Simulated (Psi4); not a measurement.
# GeO (SMILES [O]=[Ge]) at TPSS/6-31G(d) (density fitting with cc-pvqz-jkfit, spherical functions, sweep point 5)

Aim: the vertical ionisation energy of GeO at TPSS/6-31G* (density fitting with cc-pvqz-jkfit, spherical functions, sweep point 5), from 2 runs. The job is set up through a Python script.

The results are computed with Psi4 1.11.

2 further runs of the same task are left out: 2 for a known fault of the program.

**What is known from experiment.**

Germanium monoxide is a closed-shell diatomic with ten valence electrons, isovalent with CO and SiO, and it has a short, strong and polar multiple bond.

The equilibrium Ge–O distance in the X ¹Σ⁺ ground state, compiled from spectroscopy, is 1.625 Å [2]. Two other reference works give 1.651 Å [3] and 1.650 Å [4] for the gaseous molecule. These are old values, too long by about 0.03 Å, and the shorter distance is the one to set beside a computed equilibrium geometry.

The harmonic wavenumber ωₑ of the ground state is 986.49 cm⁻¹, also a compiled spectroscopic value [2]. The observed stretching fundamental of ⁷⁴Ge¹⁶O in an inert gas matrix is 973 cm⁻¹ [5]. The two are different quantities: anharmonicity lowers the fundamental by roughly 9 cm⁻¹, and the matrix can shift it further. A harmonic calculation therefore belongs beside ωₑ.

For the strength of the bond, reference works give 669 kJ/mol [6] and, in an older compilation, a dissociation energy of 6.89 eV [7]; on a common scale they differ by about 4 kJ/mol. Both are somewhat higher than the later accepted value of roughly 660 kJ/mol. The polarity of the bond appears in a total dipole moment of 3.282 D for the gaseous molecule [1].

The compiled standard entropy of the gas, 219.91 J/(mol K) [8], is an old value, lower than later tables by about 4 J/(mol K).

Sources

[1] a printed reference work, on electric dipole moments of small molecules
[2] a printed reference work, on spectroscopic constants of ground-state diatomic molecules
[3] a printed reference work, on bond energies and lengths of gaseous monoxides
[4] a printed reference work, on bond properties of heteronuclear diatomic molecules
[5] a printed reference work, on vibrational frequencies of diatomic molecules and radicals
[6] a printed reference work, on melting points, boiling points and bond dissociation energies
[7] a printed reference work, on electron affinities and diatomic molecule dissociation energies
[8] a printed reference work, on germanium electrode potentials and thermodynamic data

This is context; the session makes no direct comparison.

**1. The structure to begin with**

GeO has 2 atoms, charge 0, and is taken as a singlet. As SMILES, `[O]=[Ge]`. The shape comes from GFN2-xTB, which is rough for such elements, and wasn't checked as a minimum.

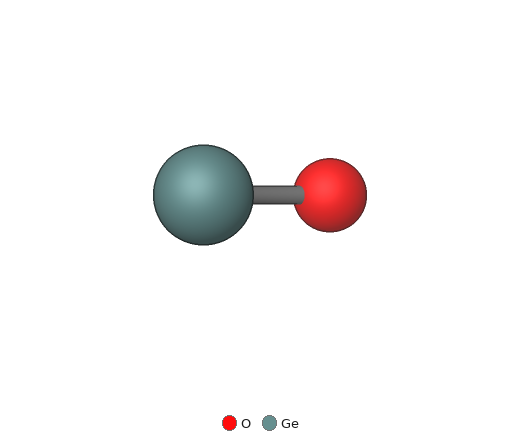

Viewed from a chosen angle; oxygen red, germanium teal.

**2. The energy at TPSS/6-31G(d) (density fitting with cc-pvqz-jkfit, spherical functions, sweep point 5)**

The input, calc.py:

```python
import psi4

psi4.set_memory(1600000000)
psi4.set_num_threads(1)
psi4.set_output_file('run.log', False)

molecule = psi4.geometry("""
0 1
O      0.000000     0.000000     0.000000
Ge     0.000000     0.000000     1.576490
symmetry c1
""")

psi4.set_options({
    'basis': '6-31G*',
    'reference': 'rks',
    'puream': True,
    'scf_type': 'df',
    'dft_radial_points': 99,
    'dft_spherical_points': 590,
    'df_basis_scf': 'cc-pvqz-jkfit',
})

E = psi4.energy('TPSS', molecule=molecule)
print('E =', round(E, 9))
```

Run with:

```
$ python calc.py
```

run.log:

```text
[...]
  Running in c1 symmetry.
[...]
  Nuclear repulsion =   85.931002373323025
[...]
  Multiplicity = 1
[...]
  Nalpha       = 20
  Nbeta        = 20
[...]
    Number of basis functions: 46
[...]
   @DF-RKS iter   1: -2150.62311061544506   -2.03030e+00   5.91045e-02 DIIS/ADIIS
[...]
   @DF-RKS iter  10: -2151.91911792599694   -2.33258e-08   1.87478e-07 DIIS
[...]
    Orbital Energies [Eh]
    ---------------------
    Doubly Occupied:
       1A   -397.724990     2A    -49.337871     3A    -43.879495
       4A    -43.879495     5A    -43.875478     6A    -18.900391
       7A     -6.071761     8A     -4.261057     9A     -4.261057
      10A     -4.252352    11A     -1.128843    12A     -1.117132
      13A     -1.117132    14A     -1.111546    15A     -1.111546
      16A     -0.860252    17A     -0.417745    18A     -0.287213
      19A     -0.287213    20A     -0.266118
[...]
  @DF-RKS Final Energy: -2151.91911792599694
   => Energetics <=
    Nuclear Repulsion Energy =             85.9310023733230253
    One-Electron Energy =               -3168.0572008465042018
    Two-Electron Energy =                1017.7411300955329807
    DFT Exchange-Correlation Energy =     -87.5340495483488610
    Empirical Dispersion Energy =           0.0000000000000000
    VV10 Nonlocal Energy =                  0.0000000000000000
    Total Energy =                      -2151.9191179259969431
[...]
 Multipole Moments:
 ------------------------------------------------------------------------------------
     Multipole            Electronic (a.u.)      Nuclear  (a.u.)        Total (a.u.)
 ------------------------------------------------------------------------------------
 L = 1.  Multiply by 2.5417464519 to convert [e a0] to [Debye]
 Dipole X            :         -0.0000000            0.0000000           -0.0000000
 Dipole Y            :         -0.0000000            0.0000000           -0.0000000
 Dipole Z            :          3.6050066           -2.6350897            0.9699169
 Magnitude           :                                                    0.9699169
[...]
```

Standard output:

```text
E = -2151.919117926
```

Run time: 6.6 s. Hardware: 1 thread of Intel Xeon Platinum 8375C at 2.90GHz (Ice Lake), shared host; peak memory 0.53 GiB.

**3. The doublet cation**

The input, geo.py:

```python
import psi4

psi4.set_memory('1600 MB')
psi4.set_num_threads(1)
psi4.core.set_output_file('psi4.out', False)

geom = psi4.geometry("""
1 2
O      0.000000     0.000000     0.000000
Ge     0.000000     0.000000     1.576490
symmetry c1
""")

psi4.set_options({
    'basis': '6-31G*',
    'reference': 'uks',
    'puream': True,
    'scf_type': 'df',
    'dft_radial_points': 99,
    'dft_spherical_points': 590,
    'df_basis_scf': 'cc-pvqz-jkfit',
    'maxiter': 150,
})

e, wfn = psi4.energy('tpss', molecule=geom, return_wfn=True)
print('E =', round(e, 9))
```

Run with:

```
$ python geo.py
```

psi4.out:

```text
[...]
  Running in c1 symmetry.
[...]
  Nuclear repulsion =   85.931002373323025
[...]
  Multiplicity = 2
[...]
  Nalpha       = 20
  Nbeta        = 19
[...]
    Number of basis functions: 46
[...]
   @DF-UKS iter   1: -2150.27443507796715   -1.68163e+00   5.85593e-02 ADIIS/DIIS
[...]
   @DF-UKS iter  10: -2151.51368832970184   -3.86003e-08   5.28471e-07 DIIS
[...]
   @S^2 Observed:                7.553352599E-01
[...]
    Orbital Energies [Eh]
    ---------------------
    Alpha Occupied:
       1A   -398.092077     2A    -49.700286     3A    -44.241759
       4A    -44.241759     5A    -44.240186     6A    -19.256381
       7A     -6.433391     8A     -4.620330     9A     -4.620330
      10A     -4.618689    11A     -1.494236    12A     -1.473921
      13A     -1.473921    14A     -1.473838    15A     -1.473838
      16A     -1.206298    17A     -0.761063    18A     -0.618510
      19A     -0.603383    20A     -0.603382
    Alpha Virtual:
      21A     -0.387295    22A     -0.387294    23A     -0.235435
      24A     -0.115662    25A     -0.046528    26A     -0.046527
[...]
  @DF-UKS Final Energy: -2151.51368832970184
   => Energetics <=
    Nuclear Repulsion Energy =             85.9310023733230253
    One-Electron Energy =               -3154.0170870955930695
    Two-Electron Energy =                1003.7936455661933906
    DFT Exchange-Correlation Energy =     -87.2212491736250541
    Empirical Dispersion Energy =           0.0000000000000000
    VV10 Nonlocal Energy =                  0.0000000000000000
    Total Energy =                      -2151.5136883297018358
[...]
 Multipole Moments:
 ------------------------------------------------------------------------------------
     Multipole            Electronic (a.u.)      Nuclear  (a.u.)        Total (a.u.)
 ------------------------------------------------------------------------------------
 L = 1.  Multiply by 2.5417464519 to convert [e a0] to [Debye]
 Dipole X            :         -0.0000003            0.0000000           -0.0000003
 Dipole Y            :         -0.0000000            0.0000000           -0.0000000
 Dipole Z            :          3.6885212           -2.6350897            1.0534315
 Magnitude           :                                                    1.0534315
[...]
```

The script printed:

```text
E = -2151.51368833
```

Wall time 10 s (1 thread of Intel Xeon Platinum 8375C at 2.90GHz (Ice Lake), shared host); peak memory 0.53 GiB.

**4. Summary of results**

At TPSS/6-31G* (density fitting with cc-pvqz-jkfit, spherical functions, sweep point 5):

| quantity | value |
| --- | --- |
| singlet GeO: total energy | -2151.91912 Eh |
| singlet GeO: dipole moment | 2.47 D |
| singlet GeO: HOMO energy | -7.24 eV |
| singlet GeO: LUMO energy | -2.53 eV |
| singlet GeO: HOMO–LUMO gap | 4.71 eV |
| doublet cation: total energy | -2151.51369 Eh |
| doublet cation: HOMO energy (highest over α and β) | -16.10 eV |
| doublet cation: LUMO energy (lowest over α and β) | -14.82 eV |
| doublet cation: ⟨S²⟩ | 0.755 |
| vertical ionisation energy (to the doublet cation) | 11.032 eV |

In words: Removing an electron at fixed nuclei costs 11.03 eV (254 kcal/mol). The negative HOMO energy of the first species, 7.24 eV, lies 3.79 eV below that difference.
